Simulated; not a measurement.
# One shape, several levels: InCl (SMILES [Cl][In])

Wanted: a comparison of 4 runs (B3LYP/STO-3G, UPBE/STO-3G, UPBE0/STO-3G, UCCSD(T)/STO-3G) of InCl. 

The results are computed with an electronic-structure code.

34 further runs of the same task are left out: 5 that didn't finish, 29 set aside as unsound or not needed.

**What is known from experiment.**

These values, all taken from reference works, describe free InCl in the gas phase, not solid indium(I) chloride. In the ¹Σ ground state the bond length is 2.4012 Å [4]. Microwave spectroscopy gives Bₑ = 0.1090580 cm⁻¹ for ¹¹⁵In³⁵Cl in the X ¹Σ⁺ state [3], which corresponds to the same bond length. The harmonic wavenumber ωₑ of that state, from electronic band spectra, is 317.4 cm⁻¹ [3], to be compared with a computed harmonic value. In the excited A ³Π₀⁺ state the bond is shorter and stiffer: band spectra give rₑ = 2.333 Å, Bₑ = 0.1155 cm⁻¹ and ωₑ = 340.3 cm⁻¹ [3].

The dissociation energy D₀ of ¹¹⁵In³⁵Cl is given as 428 kJ/mol [1] and, from thermochemical data with spectroscopic evidence, as 4.44 eV [3], which is the same energy in other units. Another compilation gives 435 kJ/mol for the bond strength [2]. The difference of 7 kJ/mol is smaller than the effect of spin-orbit coupling, which lowers the separated atoms, chiefly indium, more than the molecule. A calculation that omits it overestimates the dissociation energy by roughly 20 kJ/mol (0.2 eV), before any other error.

The first ionisation energy is listed as 9.51 eV, a value that its source marks as less certain [6], while photoelectron spectroscopy gives a vertical value of 9.75 eV [3]. The latter is the one to set beside an energy difference computed at the geometry of the neutral molecule. In the ultraviolet, molecular absorption spectrometry uses a wavelength of 267.2 nm [5].

Microwave spectroscopy gives nuclear quadrupole coupling constants e²Qq of −657 MHz at indium and −13.7 MHz at chlorine [7]. A second compilation lists 657.48 MHz for ¹¹⁵In [8], which matches the microwave result in magnitude but not in sign, and is best read as a magnitude. The chlorine coupling is far weaker than in a free chlorine atom, as expected for a strongly ionic bond.

Sources

[1] a printed reference work, on Group 13 diatomic hydrides and halides
[2] a printed reference work, on melting points, boiling points and bond dissociation energies
[3] a printed reference work, on spectroscopic constants of diatomic indium halides
[4] a printed reference work, on bond properties of heteronuclear diatomic molecules
[5] a printed reference work, on molecular absorption spectrometry of diatomic metal halides
[6] a printed reference work, on gas-phase ionization energies and ion thermochemistry of chlorine compounds
[7] a printed reference work, on nuclear quadrupole coupling in group III compounds
[8] a printed reference work, on nuclear quadrupole resonance data for metal compounds

The runs below aren't set against these values.

**1. The molecule**

InCl: 2 atoms, total charge 0, spin state singlet. SMILES: `[Cl][In]`. The In2–Cl1 distance was set to 2.982 Å, away from the relaxed value.

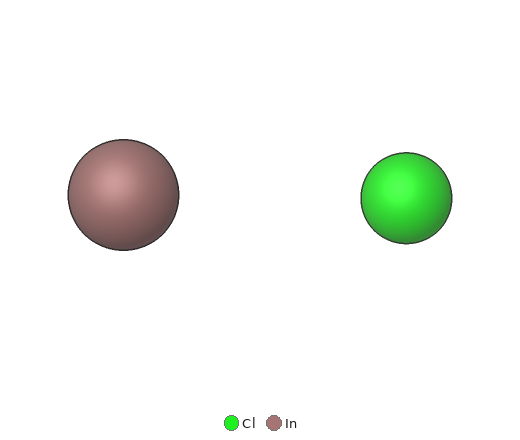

The structure, seen from a chosen angle (chlorine green, indium brown).

**2. A single-point energy at B3LYP/STO-3G (run 1)**

Contents of job.yaml:

```yaml
crystal:
  periodic: [false, false, false]
  atoms:
    - symbol: Cl
      position_ang: [0.000000, 0.000000, -0.596440]
    - symbol: In
      position_ang: [0.000000, 0.000000, 2.385660]
basis:
  gaussian:
    orbitals: STO-3G
hamiltonian:
  xc: {name: B3LYP}
accuracy: high
```

Command:

```bash
$ dft run job.yaml --threads 1 --pin off --max-ram 2610MiB --events-out events.jsonl --progress --plain --runs-dir runs
```

The log of the run:

```text
Warning: RAYON_NUM_THREADS=1 ignored (pool sized by the plan → 1); use --threads N
Functional definition: B3LYP
  name "B3LYP"
  parameter a0 = 0.2
  parameter ax = 0.72
  parameter ac = 0.81
  exchange = (1 - a0 - ax)*slater_x + ax*b88_x + a0*exact_x
  correlation = (1 - ac)*vwn_rpa_c + ac*lyp_c
624 factors; integrals over basis functions are off by at most 1.4e-8 eV
mean field evaluation 1: about -167076.5657 eV, gradient 9.9e0 eV
mean field evaluation 2: about -166983.5706 eV, gradient 1.5e2 eV
mean field evaluation 4: about -167078.2039 eV, gradient 1.6e0 eV
mean field evaluation 8: about -167078.2220 eV, gradient 6.9e-2 eV
mean field evaluation 16: about -167078.2220 eV, gradient 1.2e-6 eV
mean field -167078.22202737 eV, -6140.0114098194 hartree, gradient 6.1e-8 eV, S^2 0.000000; 0 other end points of the search recorded, 0 dependent functions left out
reference -167078.22205389 eV, -6140.0114107939 hartree; 33, 33 occupied and 3, 3 virtual orbitals, 624 factors
Total energy: -167078.22205389 eV, -6140.0114107939 hartree
```

It took 1.4 s on 1 thread of Arm Neoverse V2, shared host; peak memory 0.11 GiB.

**3. A single-point energy at UPBE/STO-3G (run 2)**

Contents of job.yaml:

```yaml
crystal:
  periodic: [false, false, false]
  atoms:
    - {symbol: Cl, position_ang: [0.000000, 0.000000, -0.596440]}
    - {symbol: In, position_ang: [0.000000, 0.000000, 2.385660]}
basis:
  gaussian:
    orbitals: STO-3G
magnetization:
  spin_polarized: true
hamiltonian:
  xc: {name: PBE}
accuracy: high
```

Command:

```bash
$ dft run job.yaml --threads 1 --pin off --max-ram 2610MiB --events-out events.jsonl --progress --plain --runs-dir runs
```

The log of the run:

```text
Warning: RAYON_NUM_THREADS=1 ignored (pool sized by the plan → 1); use --threads N
Functional definition: PBE
  name "PBE"
  parameter kappa = 0.804
  parameter beta = 0.06672455060314922
  exchange = pbe_x(kappa = kappa, mu = beta*pi^2/3)
  correlation = pbe_c(beta = beta)
624 factors; integrals over basis functions are off by at most 1.4e-8 eV
mean field evaluation 1: about -167054.8361 eV, gradient 7.2e0 eV
mean field evaluation 2: about -166902.2631 eV, gradient 9.2e1 eV
mean field evaluation 4: about -167056.3944 eV, gradient 3.7e0 eV
mean field evaluation 8: about -167056.5819 eV, gradient 4.6e-2 eV
mean field evaluation 16: about -167056.5820 eV, gradient 2.6e-8 eV
mean field -167056.58195807 eV, -6139.2161519409 hartree, gradient 2.5e-8 eV, S^2 0.000000; 0 other end points of the search recorded, 0 dependent functions left out
reference -167056.58195981 eV, -6139.2161520048 hartree; 33, 33 occupied and 3, 3 virtual orbitals, 624 factors
Total energy: -167056.58195981 eV, -6139.2161520048 hartree
```

Run time: 2 s. Hardware: 1 thread of Arm Neoverse V2, shared host; peak memory 0.13 GiB.

**4. The energy at UPBE0/STO-3G (run 3)**

Contents of run.yaml:

```yaml
crystal:
  periodic: [false, false, false]
  atoms:
    - {symbol: Cl, position_ang: [0.000000, 0.000000, -0.596440]}
    - {symbol: In, position_ang: [0.000000, 0.000000, 2.385660]}
basis:
  gaussian:
    orbitals: STO-3G
magnetization:
  spin_polarized: true
  initial_magnetization: 0
hamiltonian:
  xc: pbe0
accuracy: high
```

Command:

```bash
$ dft run run.yaml --threads 1 --pin off --max-ram 2610MiB --events-out events.jsonl --progress --plain --runs-dir runs
```

The log of the run:

```text
Warning: RAYON_NUM_THREADS=1 ignored (pool sized by the plan → 1); use --threads N
Functional definition: PBE0
  name "PBE0"
  parameter a = 0.25
  parameter kappa = 0.804
  parameter beta = 0.06672455060314922
  exchange = (1 - a)*pbe_x(kappa = kappa, mu = beta*pi^2/3) + a*exact_x
  correlation = pbe_c(beta = beta)
624 factors; integrals over basis functions are off by at most 1.4e-8 eV
mean field evaluation 1: about -167065.9016 eV, gradient 6.9e0 eV
mean field evaluation 2: about -167021.2719 eV, gradient 8.3e1 eV
mean field evaluation 4: about -167067.4978 eV, gradient 4.3e-1 eV
mean field evaluation 8: about -167067.5014 eV, gradient 2.7e-3 eV
mean field evaluation 16: about -167067.5014 eV, gradient 9.3e-8 eV
mean field -167067.50143955 eV, -6139.6174354836 hartree, gradient 9.1e-8 eV, S^2 0.000000; 0 other end points of the search recorded, 0 dependent functions left out
reference -167067.50144085 eV, -6139.6174355315 hartree; 33, 33 occupied and 3, 3 virtual orbitals, 624 factors
Total energy: -167067.50144085 eV, -6139.6174355315 hartree
```

Run time: 2.1 s. Hardware: 1 thread of Arm Neoverse V2, shared host; peak memory 0.17 GiB.

**5. A single-point energy at UCCSD(T)/STO-3G (run 4)**

Contents of in.yaml:

```yaml
crystal:
  periodic: [false, false, false]
  atoms:
    - {symbol: Cl, position_ang: [0.000000, 0.000000, -0.596440]}
    - {symbol: In, position_ang: [0.000000, 0.000000, 2.385660]}
basis:
  gaussian:
    orbitals: STO-3G
magnetization:
  spin_polarized: true
  initial_magnetization: 0
correlation:
  method: ccsd_t
  frozen_orbitals: {Cl: 5, In: 18}
accuracy: high
scf:
  omitted_lower_state_checks: [cluster_reference, increment]
```

Command:

```bash
$ dft run in.yaml --threads 1 --pin off --max-ram 2610MiB --events-out events.jsonl --progress --plain --runs-dir runs
```

The log of the run (excerpt; [...] marks lines left out):

```text
Warning: RAYON_NUM_THREADS=1 ignored (pool sized by the plan → 1); use --threads N
Functional definition: HF
  name "HF"
[...]
624 factors; integrals over basis functions are off by at most 1.4e-8 eV
[...]
mean field -167008.82362678 eV, -6137.4610656376 hartree, gradient 1.8e-8 eV, S^2 0.000000; 2 other end points of the search recorded, 0 dependent functions left out
23 core orbitals not correlated: weight in the atoms' cores, before any rotation towards them, 1.000 or more for the frozen orbitals, at most 0.000 for the correlated occupied ones
reference -167008.82362678 eV, -6137.4610656376 hartree; 10, 10 occupied and 3, 3 virtual orbitals, 624 factors
second order -0.70639377 eV of doubles, -0.00000000 eV of singles
cycle   1  -0.92591864 eV  change   -2.2e-1 eV  update   7.4e-2
[...]
cycle  21  -1.10550498 eV  change    1.0e-9 eV  update   1.1e-9
perturbative correction -0.01926697 eV, -0.0007080481 hartree
Total energy: -167009.94839873 eV, -6137.5024002445 hartree
Checks for a lower state left out: cluster_reference, increment
```

It took 0.92 s on 1 thread of Arm Neoverse V2, shared host; peak memory 0.11 GiB.

**6. All runs side by side**

```
run            level  frozen core orbitals   energy (Eh)  wall time
  1     B3LYP/STO-3G                     –  -6140.011411      1.4 s
  2      UPBE/STO-3G                     –  -6139.216152        2 s
  3     UPBE0/STO-3G                     –  -6139.617436      2.1 s
  4  UCCSD(T)/STO-3G                    23  -6137.502400     0.92 s
```

**7. What came out**

| quantity | value |
| --- | --- |
| run 4: total energy | -6137.50240 Eh |
| run 4: correlation energy (23 core orbitals frozen) | -41.3 mEh |
| run 4: (T) correction | -0.71 mEh |
| run 4: T1 diagnostic | 0.010 |

**Reading.** Totals of different functionals can't be ranked against each other. In runs 1, 2, 3, 4 the basis is minimal, so the values are rough. In runs 1, 2, 3, 4 relativity is left out where basis or elements ask for it. All runs together took 6.3 s, the longest 2.1 s.
